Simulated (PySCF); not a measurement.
# NaBr (SMILES [Na][Br]): levels of theory compared

Aim: a comparison of 5 runs (HF/STO-3G, HF/def2-SVP, PBE/def2-SVP, TPSSh/cc-pVTZ, CCSD(T)/6-31G) of NaBr. The job is set up through a Python script.

The results are computed with PySCF 2.14.0.

**What is known from experiment.**

The values below are compiled figures from reference works for the free diatomic molecule, not for the rock-salt crystal. They serve as a general guide rather than as fine tests of a calculation.

The equilibrium bond length is $250.2\ \mathrm{pm}$ for $\mathrm{Na^{79}Br}$ [3]; a rounded value of $2.50\ \text{Å}$ is also given [2].

The electric dipole moment is listed as $9.09\ \mathrm{D}$ [2], as $9.12\ \mathrm{D}$ [4] and, for $\mathrm{Na^{79}Br}$, as $30.44 \times 10^{-30}\ \mathrm{C\,m}$ [3]. All three correspond to about $9.1\ \mathrm{D}$.

For the stretching vibration, the harmonic frequency is given as $302\ \mathrm{cm^{-1}}$ [6]. The value of $298.5\ \mathrm{cm^{-1}}$ for $\mathrm{Na^{79}Br}$ [3] is listed as a fundamental but is most likely a harmonic frequency too. Anharmonicity places the true fundamental roughly 2 to 3 $\mathrm{cm^{-1}}$ below the harmonic frequency, so both values are best compared with a calculated harmonic frequency.

The dissociation energy $D_e$ of $\mathrm{Na^{79}Br}$ to neutral atoms is $360\ \mathrm{kJ\,mol^{-1}}$ [3]. An experimental bond energy of $88.5\ \mathrm{kcal\,mol^{-1}}$ [5] is higher by about $10\ \mathrm{kJ\,mol^{-1}}$. Two corrections matter in a comparison with theory. Zero-point motion makes the energy measured from the lowest vibrational level about $2\ \mathrm{kJ\,mol^{-1}}$ smaller than $D_e$. Spin-orbit splitting in the free bromine atom lowers the dissociation limit, so that a calculation without it overestimates the dissociation energy by about $15\ \mathrm{kJ\,mol^{-1}}$.

The electron affinity of the molecule is $0.788 \pm 0.01\ \mathrm{eV}$ [1]. The nuclear quadrupole coupling constant of $^{79}\mathrm{Br}$ has a magnitude of about $58\ \mathrm{MHz}$ [7], a rounded older value.

Sources

[1] a printed reference work, on electron affinities of molecules and radicals
[2] a printed reference work, on thermodynamic properties and molecular dipole moments tables
[3] a printed reference work, on ionic bonding in gas-phase alkali halide molecules
[4] a printed reference work, on molecular shape, bond polarity and dipole moments
[5] a printed reference work, on polar covalence and bond energies of gaseous halides
[6] a printed reference work, on vibrational frequencies versus valence and coordination number
[7] a printed reference work, on nuclear quadrupole coupling in diatomic halides

This is context; the session makes no direct comparison.

## (1) The system as given

NaBr has 2 atoms, charge 0, and is taken as a singlet. As SMILES, `[Na][Br]`. The coordinates come from a PBE0-D4/def2-TZVP relaxation.

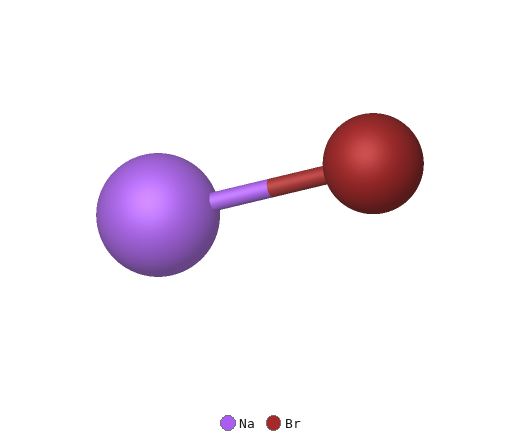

The structure, seen from a chosen angle (sodium purple, bromine red).

## (2) Energy and gradient at HF/STO-3G (run 1)

run.py reads:

```python
from pyscf import gto

mol = gto.Mole()
mol.atom = '''
Na     2.016546    -0.716924     1.015463
Br    -2.016546     0.716924    -1.015463
'''
mol.basis = 'sto-3g'
mol.spin = 0
mol.max_memory = 1860
mol.unit = 'bohr'
mol.verbose = 4
mol.build()

mf = mol.RHF()
mf.conv_tol = 1e-10
mf.kernel()
if not mf.converged:
    mf = mf.newton().run(mf.mo_coeff, mf.mo_occ)

etot = mf.e_tot
print('Final energy', etot)
grad = mf.nuc_grad_method().kernel()
mf.analyze()
```

Command:

```sh
$ OMP_NUM_THREADS=1 python run.py
```

What it wrote:

```text
PySCF version 2.14.0

[... 67 lines left out ...]
Two-electron Coulomb Energy =         1277.778012524090627
[... 8 lines left out ...]
MO #6   energy= -40.2879349023685  occ= 2
[... 6 lines left out ...]
MO #13  energy= -1.95162553074258  occ= 2
[... 6 lines left out ...]
MO #20  energy= -0.656879635641352 occ= 2
[... 6 lines left out ...]
MO #27  energy= 0.80631238709832   occ= 0
[... 32 lines left out ...]
Dipole moment(X, Y, Z, Debye):  8.54075, -3.03641,  4.30083
```

Wall time 2.6 s (1 thread of Intel Xeon at 2.50GHz (Skylake/Cascade Lake), shared host); peak memory 0.12 GiB.

## (3) Energy and forces at HF/def2-SVP (run 2)

calc.py reads:

```python
import pyscf.grad
from pyscf import gto

mol = gto.M(
    atom=[
    ('Na', (1.067110, -0.379380, 0.537360)),
    ('Br', (-1.067110, 0.379380, -0.537360)),
],
    charge=0,
    basis='def2-svp',
    max_memory=1860,
    spin=0,
    verbose=4,
)

myscf = mol.RHF()
myscf.conv_tol = 1e-10
myscf.kernel()
if not myscf.converged:
    myscf = myscf.newton().run(myscf.mo_coeff, myscf.mo_occ)

e_tot = myscf.e_tot
print('E(%s) = %.9f' % ('HF', e_tot))
grad = myscf.Gradients().kernel()
myscf.analyze()
```

Command:

```sh
$ OMP_NUM_THREADS=1 python calc.py
```

What it wrote:

```text
PySCF version 2.14.0

[... 67 lines left out ...]
One-electron Energy =                -3976.709188590861686
[... 11 lines left out ...]
MO #7   energy= -9.70890909611019  occ= 2
[... 9 lines left out ...]
MO #17  energy= -1.55792510014401  occ= 2
[... 9 lines left out ...]
MO #27  energy= 0.111842976569539  occ= 0
[... 9 lines left out ...]
MO #37  energy= 0.847638337940403  occ= 0
[... 9 lines left out ...]
MO #47  energy= 4.0552313685939    occ= 0
[... 52 lines left out ...]
Dipole moment(X, Y, Z, Debye):  7.90987, -2.81212,  3.98314
```

It took 3.3 s on 1 thread of Intel Xeon at 2.50GHz (Skylake/Cascade Lake), shared host; peak memory 0.12 GiB.

## (4) Energy and forces at PBE/def2-SVP (run 3)

job.py reads:

```python
from pyscf import gto, dft

mol = gto.M(
    atom='''
Na   1.067110  -0.379380   0.537360
Br  -1.067110   0.379380  -0.537360
''',
    max_memory=1860,
    basis='def2-svp',
    spin=0,
    verbose=3,
)

mf = dft.RKS(mol)
mf.xc = 'pbe'
mf.grids.level = 5
mf.conv_tol = 1e-10
mf.kernel()
if not mf.converged:
    mf = mf.newton().run(mf.mo_coeff, mf.mo_occ)

energy = mf.e_tot
print('E(%s) = %.9f' % ('PBE', energy))
grad = mf.nuc_grad_method().kernel()
dip = mf.dip_moment()
pop, q = mf.mulliken_pop()
```

Command:

```sh
$ OMP_NUM_THREADS=1 python job.py
```

What it wrote:

```text
converged SCF energy = -2735.64221981104
E(PBE) = -2735.642219811
--------------- RKS gradients ---------------
         x                y                z
0 Na    -0.0002359940     0.0000840941    -0.0001186577
1 Br     0.0002140013    -0.0000778934     0.0000902067
----------------------------------------------
Dipole moment(X, Y, Z, Debye):  6.91183, -2.45730,  3.48057
 ** Mulliken pop  **
pop of  0 Na 1s           1.99958
pop of  0 Na 2s           1.98642
pop of  0 Na 3s           0.30187
pop of  0 Na 4s          -0.06728
pop of  0 Na 2px          1.99287
pop of  0 Na 2py          1.99451
pop of  0 Na 2pz          1.99428
pop of  0 Na 3px          0.04362
pop of  0 Na 3py          0.07784
pop of  0 Na 3pz          0.07285
pop of  0 Na 3dxy         0.01885
pop of  0 Na 3dyz         0.00683
pop of  0 Na 3dz^2        0.01407
pop of  0 Na 3dxz         0.01598
pop of  0 Na 3dx2-y2      0.01600
pop of  1 Br 1s           1.99993
pop of  1 Br 2s           1.99960
pop of  1 Br 3s           1.99088
pop of  1 Br 4s           1.43151
pop of  1 Br 5s           0.54444
pop of  1 Br 2px          1.99885
pop of  1 Br 2py          1.99889
pop of  1 Br 2pz          1.99889
pop of  1 Br 3px          1.99107
pop of  1 Br 3py          1.99150
pop of  1 Br 3pz          1.99144
pop of  1 Br 4px          0.75370
pop of  1 Br 4py          0.78702
pop of  1 Br 4pz          0.78217
pop of  1 Br 5px          1.06505
pop of  1 Br 5py          1.10363
pop of  1 Br 5pz          1.09801
pop of  1 Br 3dxy         1.63714
pop of  1 Br 3dyz         1.63745
pop of  1 Br 3dz^2        1.63732
pop of  1 Br 3dxz         1.63708
pop of  1 Br 3dx2-y2      1.63714
pop of  1 Br 4dxy         0.34963
pop of  1 Br 4dyz         0.34944
pop of  1 Br 4dz^2        0.34952
pop of  1 Br 4dxz         0.34966
pop of  1 Br 4dx2-y2      0.34963
pop of  1 Br 5dxy         0.01440
pop of  1 Br 5dyz         0.01348
pop of  1 Br 5dz^2        0.01377
pop of  1 Br 5dxz         0.01489
pop of  1 Br 5dx2-y2      0.01459
 ** Mulliken atomic charges  **
charge of    0Na =      0.53171
charge of    1Br =     -0.53171
```

Wall time 12 s (1 thread of Intel Xeon at 2.50GHz (Skylake/Cascade Lake), shared host); peak memory 0.49 GiB.

Run 4 isn't shown in full; the table further down has it.

## (5) A single-point energy at CCSD(T)/6-31G (run 5)

input.py reads:

```python
# [Na][Br]
from pyscf import gto, scf, cc

mol = gto.M(
    atom='''
Na     2.016546    -0.716924     1.015463
Br    -2.016546     0.716924    -1.015463
''',
    charge=0,
    basis='6-31g',
    verbose=4,
    max_memory=1860,
    unit='bohr',
    spin=0,
)

mf = scf.RHF(mol)
mf.conv_tol = 1e-10
mf.kernel()
if not mf.converged:
    mf = mf.newton().run(mf.mo_coeff, mf.mo_occ)

mycc = cc.CCSD(mf, frozen=10)
mycc.kernel()
e_t = mycc.ccsd_t()
energy = mycc.e_tot + e_t
print('E(%s) = %.9f' % ('CCSD(T)', energy))
mf.analyze()
```

Command:

```sh
$ OMP_NUM_THREADS=1 python input.py
```

What it wrote:

```text
PySCF version 2.14.0

[... 84 lines left out ...]
Total Energy =                       -2733.974468528551370
[... 10 lines left out ...]
MO #4   energy= -58.3902791592474  occ= 2
[... 8 lines left out ...]
MO #13  energy= -3.03269226239707  occ= 2
[... 8 lines left out ...]
MO #22  energy= -0.327762511338142 occ= 2
[... 8 lines left out ...]
MO #31  energy= 0.269919277001994  occ= 0
[... 8 lines left out ...]
MO #40  energy= 4.54709329469617   occ= 0
[... 45 lines left out ...]
Dipole moment(X, Y, Z, Debye):  8.68169, -3.08652,  4.37180
```

It took 2.9 s on 1 thread of Intel Xeon at 2.50GHz (Skylake/Cascade Lake), shared host; peak memory 0.13 GiB.

## (6) All runs side by side

| run | level | integration grid | task | energy (Eh) | dipole moment (D) of the reference | HOMO energy (eV) | LUMO energy (eV) | wall time |
| --- | --- | --- | --- | --- | --- | --- | --- | --- |
| 1 | HF/STO-3G | – | gradient | -2704.579721 | 10.03 | -3.94 | 10.41 | 2.6 s |
| 2 | HF/def2-SVP | – | gradient | -2733.977901 | 9.29 | -8.74 | -0.32 | 3.3 s |
| 3 | PBE/def2-SVP | 5 | gradient | -2735.642220 | 8.12 | -4.82 | -2.22 | 12 s |
| 4 | TPSSh/cc-pVTZ | 5 | gradient | -2736.496649 | 8.83 | -5.60 | -1.99 | 38 s |
| 5 | CCSD(T)/6-31G | – | energy | -2734.142089 | 10.20 | -8.92 | -0.56 | 2.9 s |

## (7) Summary of results

| quantity | value |
| --- | --- |
| run 5: total energy | -2734.14209 Eh |
| run 5: dipole moment (Hartree–Fock density) | 10.20 D |
| run 5: HOMO energy (Hartree–Fock orbitals) | -8.92 eV |
| run 5: LUMO energy (Hartree–Fock orbitals) | -0.56 eV |
| run 5: HOMO–LUMO gap (Hartree–Fock orbitals) | 8.36 eV |
| run 5: correlation energy (10 core orbitals frozen) | -167.6 mEh |
| run 5: (T) correction | -1.41 mEh |
| run 5: T1 diagnostic | 0.008 |

**Reading.** Over runs 1, 2, 3, 4 the dipole moment (its size) runs from 8.12 D (PBE/def2-SVP) to 10.03 D (HF/STO-3G). The two ends differ in method and basis. Over runs 1, 2, 3, 4 the HOMO–LUMO gap runs from 2.60 eV (PBE/def2-SVP) to 14.36 eV (HF/STO-3G). Totals of different functionals can't be ranked against each other. In run 1 the basis is minimal, so the values are rough. All runs together took 59 s, the longest 38 s.
